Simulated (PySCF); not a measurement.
# One shape, several levels: doublet [Cl2]−

Wanted: a comparison of 6 runs (UB3LYP/6-31G*, U-wB97M-V/aug-cc-pVTZ, U-wB97X/aug-cc-pVTZ, UPBE/aug-cc-pVTZ, UPBE0/aug-cc-pVTZ, UCCSD(T)/aug-cc-pVTZ) of doublet [Cl2]−. 

Program for the calculation: PySCF 2.14.0.

2 further runs of the same task are left out: 2 set aside as unsound or not needed.

**Experimental background.**

Molecular chlorine, $\mathrm{Cl_2}$: measured properties

Chlorine is a diatomic gas under ordinary conditions. The values below are compiled ones from reference works and describe the gaseous molecule.

Spectroscopy gives an equilibrium bond length of $0.1989\ \mathrm{nm}$ [7]. Another compilation has $1.99\ \text{Å}$ [2], and an old value from band spectra is $1.98\ \text{Å}$ [8]. The harmonic constant of the stretching vibration is listed as $559.7\ \mathrm{cm^{-1}}$ [2]. An older spectroscopic value of $564.9\ \mathrm{cm^{-1}}$ [7] is doubtful, since it lies above the usual harmonic constant of about $560\ \mathrm{cm^{-1}}$, and the observed fundamental is lower still.

The spectroscopic dissociation energy $D_0$ is $2.481\ \mathrm{eV}$ [7]. The bond dissociation energy at $298\ \mathrm{K}$, from thermochemical data, is $58.2\ \mathrm{kcal/mol}$ [5], or about $2.5\ \mathrm{eV}$; the same figure is also tabulated simply as the bond energy [6]. The value at $298\ \mathrm{K}$ is expected to exceed $D_0$ by about $0.04\ \mathrm{eV}$, because it includes the thermal enthalpy of the atoms and the molecule. A static calculation without spin-orbit coupling should give a well deeper than $D_0$ by roughly $0.1\ \mathrm{eV}$, about one third of it from zero-point energy and the rest from the spin-orbit lowering of the two free atoms.

The first ionization energy is given as $11.48 \pm 0.01\ \mathrm{eV}$ [1] and as $11.50\ \mathrm{eV}$ [2]. For the electron affinity there are two older values, $2.44\ \mathrm{eV}$ [13] and $2.5\ \mathrm{eV}$ [12]. Both are close to the accepted adiabatic affinity of about $2.4\ \mathrm{eV}$; the vertical affinity is much smaller, as the bond lengthens considerably in the anion.

The mean polarizability volume is $4.50\ \text{Å}^3$ from molar refraction [11]. Other compiled values are $4.6 \times 10^{-30}\ \mathrm{m^3}$ [10] and an older $46.1 \times 10^{-25}\ \mathrm{cm^3}$ [9], which agree with each other at about $4.6\ \text{Å}^3$.

The molar heat capacity of the gas at constant pressure is $34.13\ \mathrm{J\,K^{-1}\,mol^{-1}}$ at $288.15\ \mathrm{K}$ and $1\ \mathrm{atm}$ [4]. At constant volume it is $6.01\ \mathrm{cal\,K^{-1}\,mol^{-1}}$ at room temperature [3], slightly below the usual value of roughly $6.1$ in the same unit.

Sources

[1] a printed reference work, on ionization potentials of molecular species
[2] a printed reference work, on atomic polarizabilities and spectroscopic constants of diatomic molecules
[3] a printed reference work, on kinetic theory and specific heats of gases
[4] a printed reference work, on heat capacities of gases and energy equipartition
[5] a printed reference work, on bond dissociation energies of gaseous molecules
[6] a printed reference work, on lone pairs, electronegativity and diatomic bond energies
[7] a printed reference work, on molecular spectroscopy data for small molecules
[8] a printed reference work, on interatomic potentials and constants of diatomic molecules
[9] a printed reference work, on high-pressure gas chromatography with supercritical mobile phases
[10] a printed reference work, on induced dipole interactions and molecular polarizabilities
[11] a printed reference work, on dipole moments and polarizabilities of small molecules
[12] a printed reference work, on ionization and excitation processes in gas plasmas
[13] a printed reference work, on molecular dipole moments, polarizabilities and electron affinities

The runs below aren't set against these values.

## 1. The structure to begin with

The species is [Cl2]− (2 atoms), meant as a doublet with charge -1. As SMILES of the parent species, `ClCl`. The coordinates come from a PBE0-D4/def2-TZVP relaxation. That shape belongs to the parent species and isn't relaxed for this state.

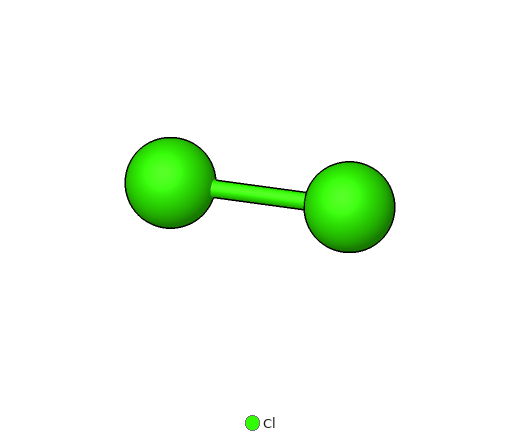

The structure, seen from a chosen angle (chlorine green).

## 2. The energy at UB3LYP/6-31G(d) (spherical functions) (run 1)

input.py

```python
from pyscf import gto, dft

mol = gto.M(
    atom='Cl 0.845690 -0.281600 0.433600; Cl -0.845690 0.281600 -0.433600',
    max_memory=1860,
    verbose=4,
    spin=1,
    basis='6-31g*',
    charge=-1,
)

ks = dft.UKS(mol, xc='b3lyp')
ks.grids.level = 5
ks.conv_tol = 1e-10
ks.kernel()
if not ks.converged:
    ks = ks.newton().run(ks.mo_coeff, ks.mo_occ)

etot = ks.e_tot
print('E(%s) = %.9f' % ('B3LYP', etot))
```

The run is started by

```bash
$ OMP_NUM_THREADS=1 python input.py
```

Standard output:

```text
PySCF version 2.14.0

[... 51 lines left out ...]
WARN: HOMO -0.158220479276941 >= LUMO -0.158220479276942
[... 34 lines left out ...]
converged SCF energy = -920.356981526999  <S^2> = 0.75150456  2S+1 = 2.001504
E(B3LYP) = -920.356981527
```

Run time: 3.3 s. Hardware: 1 thread of Arm Neoverse V2, shared host; peak memory 0.23 GiB.

## 3. The energy at U-wB97M-V/aug-cc-pVTZ (run 2)

start.xyz

```xyz
2

Cl     0.845690    -0.281600     0.433600
Cl    -0.845690     0.281600    -0.433600
```

input.py

```python
from pyscf import gto, dft

mol = gto.M(
    atom='start.xyz',
    basis='aug-cc-pvtz',
    spin=1,
    max_memory=1860,
    verbose=4,
    charge=-1,
)

mf = dft.UKS(mol)
mf.xc = 'wb97m-v'
mf.nlcgrids.level = 1
mf.grids.level = 5
mf.conv_tol = 1e-10
mf.kernel()
if not mf.converged:
    mf = mf.newton().run(mf.mo_coeff, mf.mo_occ)

e_final = mf.e_tot
print('E = %.10f Eh' % e_final)
```

The run is started by

```bash
$ OMP_NUM_THREADS=1 python input.py
```

Standard output:

```text
PySCF version 2.14.0

[... 61 lines left out ...]
WARN: HOMO -0.143608049945458 >= LUMO -0.143608049945456
[... 42 lines left out ...]
converged SCF energy = -920.385217488278  <S^2> = 0.75254318  2S+1 = 2.0025416
E = -920.3852174883 Eh
```

It took 39 s on 1 thread of Arm Neoverse V2, shared host; peak memory 0.54 GiB.

## 4. The energy at U-wB97X/aug-cc-pVTZ (run 3)

input.py

```python
from pyscf import gto, dft

molecule = gto.M(
    atom='''
Cl   0.845690  -0.281600   0.433600
Cl  -0.845690   0.281600  -0.433600
''',
    verbose=4,
    max_memory=1860,
    charge=-1,
    spin=1,
    basis='aug-cc-pvtz',
)

calc0 = dft.UKS(molecule)
calc0.xc = 'wb97x'
calc0.grids.level = 5
calc0.conv_tol = 1e-10
calc0.kernel()
if not calc0.converged:
    calc0 = calc0.newton().run(calc0.mo_coeff, calc0.mo_occ)

e_final = calc0.e_tot
print('E = %.10f Eh' % e_final)
```

The run is started by

```bash
$ OMP_NUM_THREADS=1 python input.py
```

Standard output:

```text
PySCF version 2.14.0

[... 95 lines left out ...]
converged SCF energy = -920.423909160603  <S^2> = 0.75378953  2S+1 = 2.0037859
E = -920.4239091606 Eh
```

Wall time 20 s (1 thread of Arm Neoverse V2, shared host); peak memory 0.49 GiB.

Runs 4 to 5 aren't shown in full; the table further down has their settings and results.

## 5. The energy at UCCSD(T)/aug-cc-pVTZ (run 6)

input.py

```python
from pyscf import gto, cc

mol = gto.M(
    atom='''
Cl       0.845690      -0.281600       0.433600
Cl      -0.845690       0.281600      -0.433600
''',
    basis='aug-cc-pvtz',
    max_memory=1860,
    charge=-1,
    spin=1,
    verbose=4,
)

calc0 = mol.UHF()
calc0.conv_tol = 1e-10
calc0.kernel()
if not calc0.converged:
    calc0 = calc0.newton().run(calc0.mo_coeff, calc0.mo_occ)

mycc = cc.CCSD(calc0, frozen=10)
mycc.kernel()
e_t = mycc.ccsd_t()
energy = mycc.e_tot + e_t
print('Final energy', energy)
```

The run is started by

```bash
$ OMP_NUM_THREADS=1 python input.py
```

Standard output:

```text
PySCF version 2.14.0

[... 86 lines left out ...]
converged SCF energy = -919.001343006801  <S^2> = 0.76478115  2S+1 = 2.0147269
[... 12 lines left out ...]
Init t2, MP2 energy = -0.410211326844978
[... 14 lines left out ...]
UCCSD converged
[... 2 lines left out ...]
Final energy -919.4579557557414
```

Run time: 1.8 min. Hardware: 1 thread of Arm Neoverse V2, shared host; peak memory 3 GiB.

## 6. All runs side by side

```tsv
run	level	nlc grid	integration grid	energy (Eh)	HOMO energy (eV)	LUMO energy (eV)	⟨S²⟩	wall time
1	UB3LYP/6-31G* (spherical functions)	–	5	-920.356982	2.49	5.25	0.752	3.3 s
2	U-wB97M-V/aug-cc-pVTZ	1	5	-920.385217	-0.43	4.81	0.753	39 s
3	U-wB97X/aug-cc-pVTZ	–	5	-920.423909	-0.60	5.91	0.754	20 s
4	UPBE/aug-cc-pVTZ	–	5	-920.064784	2.09	2.89	0.751	11 s
5	UPBE0/aug-cc-pVTZ	–	5	-920.133932	1.30	3.90	0.753	11 s
6	UCCSD(T)/aug-cc-pVTZ	–	–	-919.457956	-1.08	5.57	0.765	1.8 min
```

## 7. What came out

```
                                                         quantity          value
                                              run 6: total energy  -919.45796 Eh
run 6: HOMO energy (Hartree–Fock orbitals) (highest over α and β)       -1.08 eV
 run 6: LUMO energy (Hartree–Fock orbitals) (lowest over α and β)        5.57 eV
              run 6: correlation energy (10 core orbitals frozen)     -456.6 mEh
                                            run 6: (T) correction     -20.31 mEh
                         run 6: ⟨S²⟩ of the reference determinant          0.765
                                             run 6: T1 diagnostic          0.014
```

**Reading.** Totals of different functionals can't be ranked against each other. In runs 1, 4, 5 the HOMO lies above zero, so the outermost electron may be held by the basis alone. All runs together took 3.2 min, the longest 1.8 min.
